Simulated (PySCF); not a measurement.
**AsF3 (arsenic trifluoride) at B2PLYP/cc-pVDZ**

What is the vertical singlet–triplet gap of AsF3 (arsenic trifluoride) at B2PLYP/cc-pVDZ? The job is set up through a Python script.

The calculation is run with PySCF 2.14.0.

3 further runs of the same task are left out: 3 set aside as unsound or not needed.

**What is known from experiment.**

Arsenic trifluoride is a pyramidal molecule of C₃ᵥ symmetry. The values below are for the gas and are taken from reference works.

The As–F bond length is given as 1.706 Å [8], as 1.710 Å from electron diffraction and microwave work [7], and, in an older value, as 1.712 ± 0.005 Å [9]. The F–As–F angle is given as 95.8° [5], 95.9°, again from electron diffraction and microwave work [7], and 96.2° [6]. These values span 0.006 Å and 0.4°. A rotational constant of 0.1961011 cm⁻¹ is listed [10]; its size matches B, for rotation about an axis perpendicular to the threefold axis. Arsenic and fluorine each have a single stable isotope, so it refers to one isotopologue.

The vibrational frequencies are 738.5 cm⁻¹ for the symmetric stretch ν₁ (A₁), 336.8 cm⁻¹ for the symmetric bend ν₂ (A₁), 698.8 cm⁻¹ for the degenerate stretch ν₃ (E) and 262.0 cm⁻¹ for the degenerate bend ν₄ (E) [4]. Anharmonicity places observed stretching fundamentals below the harmonic frequencies, here by roughly 1%, which is far more than the last quoted digit.

The electric dipole moment is 2.59 ± 0.05 D [3]. In the ultraviolet photoelectron spectrum the first band, assigned to ionisation from an a₁ orbital, has a vertical energy of 13.00 eV [11].

The enthalpy of formation of the gas from the elements is −187.80 kcal/mol at 298 K and −186.82 kcal/mol at 0 K [2]. An older compilation gives −218.3 kcal/mol at 25 °C [1]; this is about 30 kcal/mol more negative than the usual value, near −188 kcal/mol, and is doubtful. Zero-point energy is greater in the molecule than in the elements from which it forms, so a static reaction energy should be more negative than the 0 K enthalpy, by roughly 2 kcal/mol.

Sources

[1] a printed reference work, on standard heats of formation of inorganic compounds
[2] a printed reference work, on standard thermochemical data for arsenic and barium compounds
[3] a printed reference work, on gas-phase electric dipole moments of inorganic molecules
[4] a printed reference work, on vibrational frequencies of pyramidal inorganic molecules and ions
[5] a printed reference work, on bond angles and electron pair repulsion in molecules
[6] a printed reference work, on shapes of AB3 molecules and bond angles
[7] a printed reference work, on gas-phase structures of small inorganic molecules
[8] a printed reference work, on bond lengths and angles of gas-phase molecules
[9] a printed reference work, on bonding and structure of organoarsenic and organoantimony compounds
[10] a printed reference work, on rotational constants and geometries of four-atomic molecules
[11] a printed reference work, on ultraviolet photoelectron ionization energies of small molecules

This is context; the session makes no direct comparison.

## Step 1: Starting point

AsF3: 4 atoms, total charge 0, spin state singlet. SMILES: `F[As](F)F`. Geometry: relaxed at PBE0-D4/def2-TZVP.

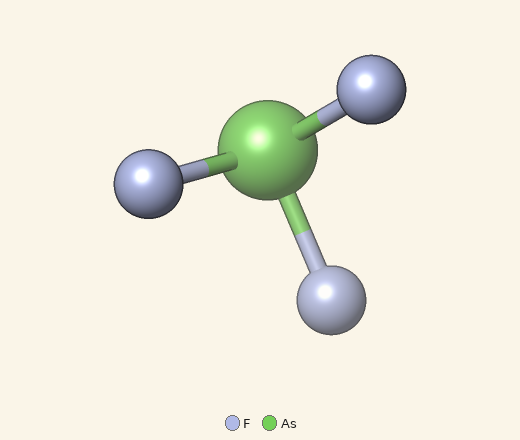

The structure, seen from a chosen angle (fluorine light blue, arsenic green).

## Step 2: The energy at B2PLYP/cc-pVDZ

The input, calc.py:

```python
# arsenic trifluoride
from pyscf import gto, dft, mp

molecule = gto.M(
    atom='''
F     -0.445870     0.395590     1.362650
As    -0.461950    -0.457240    -0.125630
F      1.203970    -0.865930    -0.112740
F     -0.296160     0.927580    -1.124280
''',
    max_memory=1860,
    charge=0,
    verbose=3,
    basis='cc-pvdz',
)

mf = dft.RKS(molecule, xc='0.53*HF + 0.47*B88, 0.73*LYP')
mf.grids.level = 5
mf.conv_tol = 1e-10
mf.kernel()
if not mf.converged:
    mf = mf.newton().run(mf.mo_coeff, mf.mo_occ)

pt = mp.MP2(mf, frozen=12).run()
e_final = mf.e_tot + 0.27 * pt.e_corr
print('PT2 part  %.8f' % (0.27 * pt.e_corr))
print('Final energy', e_final)
```

The run is started by

```sh
OMP_NUM_THREADS=1 python calc.py
```

Log:

```text
converged SCF energy = -2534.60040007607
E(RMP2) = -2535.42983505037  E_corr = -0.82943497430317
E(SCS-RMP2) = -2535.39563189923  E_corr = -0.795231823163704
PT2 part  -0.22394744
Final energy -2534.8243475191275
```

Wall time 9.9 s (1 thread of Intel Xeon Platinum 8488C (Sapphire Rapids), shared host); peak memory 0.36 GiB.

## Step 3: The triplet at the same level

The input, geometry.xyz:

```xyz
4
AsF3
F     -0.445870     0.395590     1.362650
As    -0.461950    -0.457240    -0.125630
F      1.203970    -0.865930    -0.112740
F     -0.296160     0.927580    -1.124280
```

The input, job.py:

```python
from pyscf import gto, dft, mp

system = gto.Mole()
system.atom = 'geometry.xyz'
system.basis = 'cc-pvdz'
system.spin = 2
system.charge = 0
system.max_memory = 1860
system.verbose = 3
system.build()

ks = dft.UKS(system)
ks.xc = '0.53*HF + 0.47*B88, 0.73*LYP'
ks.grids.level = 5
ks.conv_tol = 1e-10
ks.kernel()
if not ks.converged:
    ks = ks.newton().run(ks.mo_coeff, ks.mo_occ)

pt = mp.MP2(ks, frozen=12).run()
e_final = ks.e_tot + 0.27 * pt.e_corr
print('PT2 part  %.8f' % (0.27 * pt.e_corr))
print('E = %.10f Eh' % e_final)
```

The run is started by

```sh
OMP_NUM_THREADS=1 python job.py
```

Log:

```text
WARN: HOMO -0.0173133984833111 >= LUMO -0.364171936111624

WARN: HOMO -0.20503529668587 >= LUMO -0.251831607630598

WARN: HOMO -0.178330229154773 >= LUMO -0.229131746332762

WARN: HOMO -0.171329623523643 >= LUMO -0.205925634550634

WARN: HOMO -0.174352715767575 >= LUMO -0.204967428641811

WARN: HOMO -0.174368633515304 >= LUMO -0.20460177195227

WARN: HOMO -0.174386166620387 >= LUMO -0.204413824281422

WARN: HOMO -0.174446807076818 >= LUMO -0.204423110105162

WARN: HOMO -0.174419445956436 >= LUMO -0.204372697881169

WARN: HOMO -0.174435332475101 >= LUMO -0.20439257506855

WARN: HOMO -0.174438519695916 >= LUMO -0.204391470738807

WARN: HOMO -0.174438354812593 >= LUMO -0.204390594266654

WARN: HOMO -0.174438858676397 >= LUMO -0.204389445451805

WARN: HOMO -0.17443893113684 >= LUMO -0.204389919076609

WARN: HOMO -0.174438851121632 >= LUMO -0.204389951604255

WARN: HOMO -0.174438862745606 >= LUMO -0.204390000577605

WARN: HOMO -0.174438855289936 >= LUMO -0.204389984727475

WARN: HOMO -0.174438858476885 >= LUMO -0.204389995798079

WARN: HOMO -0.174438864724373 >= LUMO -0.204390035557566

converged SCF energy = -2534.3704408326  <S^2> = 2.0092136  2S+1 = 3.0061361
E(UMP2) = -2535.19120124947  E_corr = -0.820760416868497
E(SCS-UMP2) = -2535.1518098501  E_corr = -0.781369017498324
PT2 part  -0.22160531
E = -2534.5920461452 Eh
```

It took 25 s on 1 thread of Intel Xeon Platinum 8488C (Sapphire Rapids), shared host; peak memory 0.38 GiB.

## Step 4: Results

At B2PLYP/cc-pVDZ, 12 core orbitals frozen:

| quantity | value |
| --- | --- |
| singlet: total energy | -2534.82435 Eh |
| singlet: dipole moment (SCF part) | 2.76 D |
| singlet: HOMO energy (SCF part's orbitals) | -10.97 eV |
| singlet: LUMO energy (SCF part's orbitals) | 0.65 eV |
| singlet: HOMO–LUMO gap (SCF part's orbitals) | 11.62 eV |
| triplet: total energy | -2534.59205 Eh |
| triplet: dipole moment (SCF part) | 2.68 D |
| triplet: HOMO energy (SCF part's orbitals) (highest over α and β) | -4.75 eV |
| triplet: ⟨S²⟩ | 2.009 |
| vertical energy of the triplet above the singlet | 6.321 eV |

In words: At this shape the triplet lies 6.32 eV (146 kcal/mol) above the singlet. Mulliken charges (triplet) run from -0.34 on F3 to +1.00 on As2.
